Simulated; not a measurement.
**NClO (SMILES O=NCl): levels of theory compared**

Aim: a comparison of 6 runs (HF/STO-3G, PBE0/STO-3G, UMP2/STO-3G, BCCD(T)/STO-3G, CCSDT(Q)/STO-3G, CCSDT/STO-3G) of NClO. 

The calculation is run with an electronic-structure code.

51 further runs of the same task are left out: 3 that didn't finish, 48 set aside as unsound or not needed.

**What is known from experiment.**

Nitrosyl chloride is a bent triatomic molecule in which nitrogen is the central atom, bonded to oxygen and to chlorine. The properties below refer to the gas and are compiled values from reference works.

The Cl–N–O angle is 113.3° in the r0 structure, which is an effective geometry for the ground vibrational level [6]. The rotational constants of that level are A0 = 2.849 cm⁻¹, B0 = 0.191 cm⁻¹ and C0 = 0.179 cm⁻¹ [6]. Since B0 and C0 differ by only 0.012 cm⁻¹ while A0 is some fifteen times larger, the molecule is a near-prolate asymmetric top. Its total dipole moment is 1.9 D [5], and its first ionisation energy is 10.87 ± 0.01 eV [4].

The enthalpy of formation of the gas from the elements is 51.71 kJ/mol at 298.15 K [1]; a second work lists the standard value as 51.7 kJ/mol [3]. For the ideal gas at 0 K it is 12.83 ± 0.2 kcal/mol [2], or about 54 kJ/mol. The difference of about 2 kJ/mol between the two temperatures is in line with the heat contents involved, as the elements together take up slightly more heat on warming than the compound does. Zero-point motion makes the 0 K enthalpy higher, by roughly 0.7 kcal/mol, than the static energy difference between the molecule and its elements.

Sources

[1] a printed reference work, on standard thermodynamic data of inorganic substances
[2] a printed reference work, on enthalpies of formation of small gas molecules
[3] a printed reference work, on standard thermodynamic properties of inorganic substances
[4] a printed reference work, on gas-phase ionization energies and ion thermochemistry of chlorine compounds
[5] a printed reference work, on dielectric and surface properties of inorganic substances
[6] a printed reference work, on rotational constants and geometry of small molecules

The runs below aren't set against these values.

**1. The system as given**

The species is NClO (3 atoms), meant as a singlet with charge 0. SMILES: `O=NCl`. The Cl3–N2 distance was set to 3.587 Å, away from the relaxed value. At this shape a bond of the SMILES string is far longer than usual.

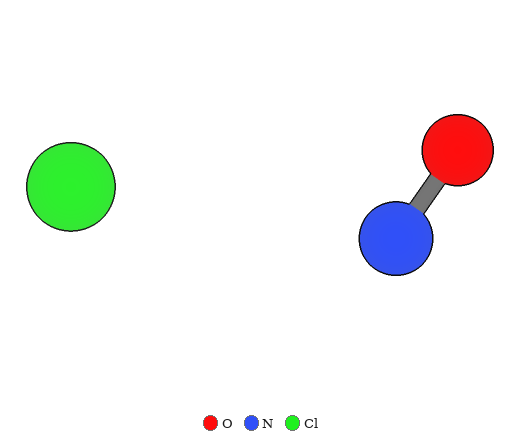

The structure, seen from a chosen angle (oxygen red, nitrogen blue, chlorine green).

**2. The energy at HF/STO-3G (run 1)**

Contents of molecule.yaml:

```yaml
crystal:
  periodic: [false, false, false]
  atoms:
    - symbol: O
      position_ang: [2.002598, -1.754838, 0.913151]
    - symbol: N
      position_ang: [1.013008, -1.980188, 0.344431]
    - symbol: Cl
      position_ang: [-1.001310, 0.877440, -0.456580]
basis:
  gaussian: {orbitals: STO-3G}
hamiltonian: {xc: hf}
accuracy: high
```

On the command line:

```sh
dft run molecule.yaml --threads 1 --pin off --max-ram 2610MiB --events-out events.jsonl --progress --plain --runs-dir runs
```

What it wrote:

```text
Warning: RAYON_NUM_THREADS=1 ignored (pool sized by the plan → 1); use --threads N
Functional definition: HF
  name "HF"
  exchange = exact_x
  correlation = 0
295 factors; integrals over basis functions are off by at most 3.2e-8 eV
mean field evaluation 1: about -15831.9494 eV, gradient 9.1e0 eV
mean field evaluation 2: about -15831.9519 eV, gradient 9.2e0 eV
mean field evaluation 4: about -15832.0938 eV, gradient 4.2e0 eV
mean field evaluation 8: about -15724.3261 eV, gradient 1.2e1 eV
mean field evaluation 16: about -15834.2597 eV, gradient 8.0e-2 eV
mean field evaluation 32: about -15834.1962 eV, gradient 5.5e-1 eV
mean field evaluation 64: about -15828.3736 eV, gradient 3.2e1 eV
mean field -15834.25994823 eV, -581.8983202507 hartree, gradient 1.8e-8 eV, S^2 0.000000; 0 other end points of the search recorded, 0 dependent functions left out
reference -15834.25994823 eV, -581.8983202507 hartree; 16, 16 occupied and 3, 3 virtual orbitals, 295 factors
Total energy: -15834.25994823 eV, -581.8983202507 hartree
```

Run time: 0.14 s. Hardware: 1 thread of Arm Neoverse V1, shared host.

**3. The energy at PBE0/STO-3G (run 2)**

Contents of molecule.yaml:

```yaml
crystal:
  periodic: [false, false, false]
  atoms:
    - {symbol: O, position_ang: [2.002598, -1.754838, 0.913151]}
    - {symbol: "N", position_ang: [1.013008, -1.980188, 0.344431]}
    - {symbol: Cl, position_ang: [-1.001310, 0.877440, -0.456580]}
basis:
  gaussian:
    orbitals: STO-3G
accuracy: high
hamiltonian:
  xc: pbe0
```

On the command line:

```sh
dft run molecule.yaml --threads 1 --pin off --max-ram 2610MiB --events-out events.jsonl --progress --plain --runs-dir runs
```

What it wrote:

```text
Warning: RAYON_NUM_THREADS=1 ignored (pool sized by the plan → 1); use --threads N
Functional definition: PBE0
  name "PBE0"
  parameter a = 0.25
  parameter kappa = 0.804
  parameter beta = 0.06672455060314922
  exchange = (1 - a)*pbe_x(kappa = kappa, mu = beta*pi^2/3) + a*exact_x
  correlation = pbe_c(beta = beta)
295 factors; integrals over basis functions are off by at most 3.2e-8 eV
mean field evaluation 1: about -15858.0748 eV, gradient 1.4e1 eV
mean field evaluation 2: about -15746.6940 eV, gradient 1.9e1 eV
mean field evaluation 4: about -15858.5388 eV, gradient 4.2e0 eV
mean field evaluation 8: about -15858.5389 eV, gradient 4.2e0 eV
mean field evaluation 16: about -15863.2659 eV, gradient 4.8e-3 eV
mean field evaluation 32: about -15863.2091 eV, gradient 7.6e-1 eV
mean field -15863.26593238 eV, -582.9642705072 hartree, gradient 1.2e-8 eV, S^2 0.000000; 4 other end points of the search recorded, 0 dependent functions left out
reference -15863.26593337 eV, -582.9642705437 hartree; 16, 16 occupied and 3, 3 virtual orbitals, 295 factors
Total energy: -15863.26593337 eV, -582.9642705437 hartree
```

It took 1.4 s on 1 thread of Arm Neoverse V1, shared host.

**4. A single-point energy at UMP2/STO-3G (run 3)**

Contents of run.yaml:

```yaml
crystal:
  periodic: [false, false, false]
  atoms:
    - {symbol: O, position_ang: [2.002598, -1.754838, 0.913151]}
    - {symbol: "N", position_ang: [1.013008, -1.980188, 0.344431]}
    - {symbol: Cl, position_ang: [-1.001310, 0.877440, -0.456580]}
basis:
  gaussian:
    orbitals: STO-3G
magnetization:
  spin_polarized: true
  initial_magnetization: 0
correlation:
  method: mp2
  frozen_orbitals: {Cl: 5, "N": 1, O: 1}
accuracy: high
```

On the command line:

```sh
dft run run.yaml --threads 1 --pin off --max-ram 2610MiB --events-out events.jsonl --progress --plain --runs-dir runs
```

What it wrote (excerpt; [...] marks lines left out):

```text
Warning: RAYON_NUM_THREADS=1 ignored (pool sized by the plan → 1); use --threads N
[... 2 set-up lines as earlier in the session ...]
[...]
295 factors; integrals over basis functions are off by at most 3.2e-8 eV
[...]
mean field -15839.11968837 eV, -582.0769124067 hartree, gradient 5.0e-8 eV, S^2 1.273619; 21 other end points of the search recorded, 0 dependent functions left out
7 core orbitals not correlated: weight in the atoms' cores, before any rotation towards them, 1.000 or more for the frozen orbitals, at most 0.000 for the correlated occupied ones
reference -15839.11968837 eV, -582.0769124067 hartree; 9, 9 occupied and 3, 3 virtual orbitals, 295 factors
second order -2.35153130 eV of doubles, -0.00000000 eV of singles
Total energy: -15841.47121967 eV, -582.1633295882 hartree
```

Wall time 1.2 s (1 thread of Arm Neoverse V1, shared host).

Runs 4 to 5 aren't shown in full; the table further down has their settings and results.

**5. The energy at CCSDT/STO-3G (run 6)**

Contents of in.yaml:

```yaml
crystal:
  periodic: [false, false, false]
  atoms:
    - {symbol: O, position_ang: [2.002598, -1.754838, 0.913151]}
    - {symbol: N, position_ang: [1.013008, -1.980188, 0.344431]}
    - {symbol: Cl, position_ang: [-1.001310, 0.877440, -0.456580]}
basis:
  gaussian: {orbitals: STO-3G}
correlation: {method: ccsdt, frozen_orbitals: {Cl: 5, "N": 1, O: 1}}
accuracy: high
scf: {omitted_lower_state_checks: [cluster_reference, increment]}
```

On the command line:

```sh
dft run in.yaml --threads 1 --pin off --max-ram 2610MiB --events-out events.jsonl --progress --plain --runs-dir runs
```

What it wrote:

```text
Warning: RAYON_NUM_THREADS=1 ignored (pool sized by the plan → 1); use --threads N
[... 14 lines left out ...]
7 core orbitals not correlated: weight in the atoms' cores, before any rotation towards them, 1.000 or more for the frozen orbitals, at most 0.000 for the correlated occupied ones
[... 89 lines left out ...]
WARN: these amplitudes may be one of several solutions (largest doubles amplitude 1.11, level shift 10.67 eV)
Total energy: -15842.61263603 eV, -582.2052758656 hartree
Checks for a lower state left out: cluster_reference, increment
```

It took 0.7 s on 1 thread of Arm Neoverse V1, shared host.

**6. All runs side by side**

```csv
run,level,frozen core orbitals,energy (Eh),wall time
1,HF/STO-3G,–,-581.898320,0.14 s
2,PBE0/STO-3G,–,-582.964271,1.4 s
3,UMP2/STO-3G,7,-582.163330,1.2 s
4,BCCD(T)/STO-3G,7,-582.218028,0.38 s
5,CCSDT(Q)/STO-3G,7,-582.210632,0.93 s
6,CCSDT/STO-3G,7,-582.205276,0.7 s
```

**7. Outcome**

| quantity | value |
| --- | --- |
| run 6: total energy | -582.20528 Eh |
| run 6: correlation energy (7 core orbitals frozen) | -307.0 mEh |
| run 6: T1 diagnostic | 0.119 |

**Reading.** Below the HF energy at the same shape and in the same basis (STO-3G): UMP2 -265.0 mEh; BCCD(T) -319.7 mEh; CCSDT(Q) -312.3 mEh; CCSDT -307.0 mEh. Some of these start from another determinant than that one, so these aren't their correlation energies. In runs 4, 5, 6 the log says that unrestricted orbitals would lower the reference, so the values rest on an unstable closed-shell determinant (other closed-shell runs at this shape may share the fault). In runs 1, 2, 3, 4, 5, 6 the basis is minimal, so the values are rough. In runs 1, 2 a closed-shell determinant meets a far-stretched bond, which it describes badly. Spin contamination of the reference: run 3 ⟨S²⟩ = 1.27. Where it is this large, the reference is a mixture of spin states, and values that rest on it are in doubt. All runs together took 4.8 s, the longest 1.4 s.
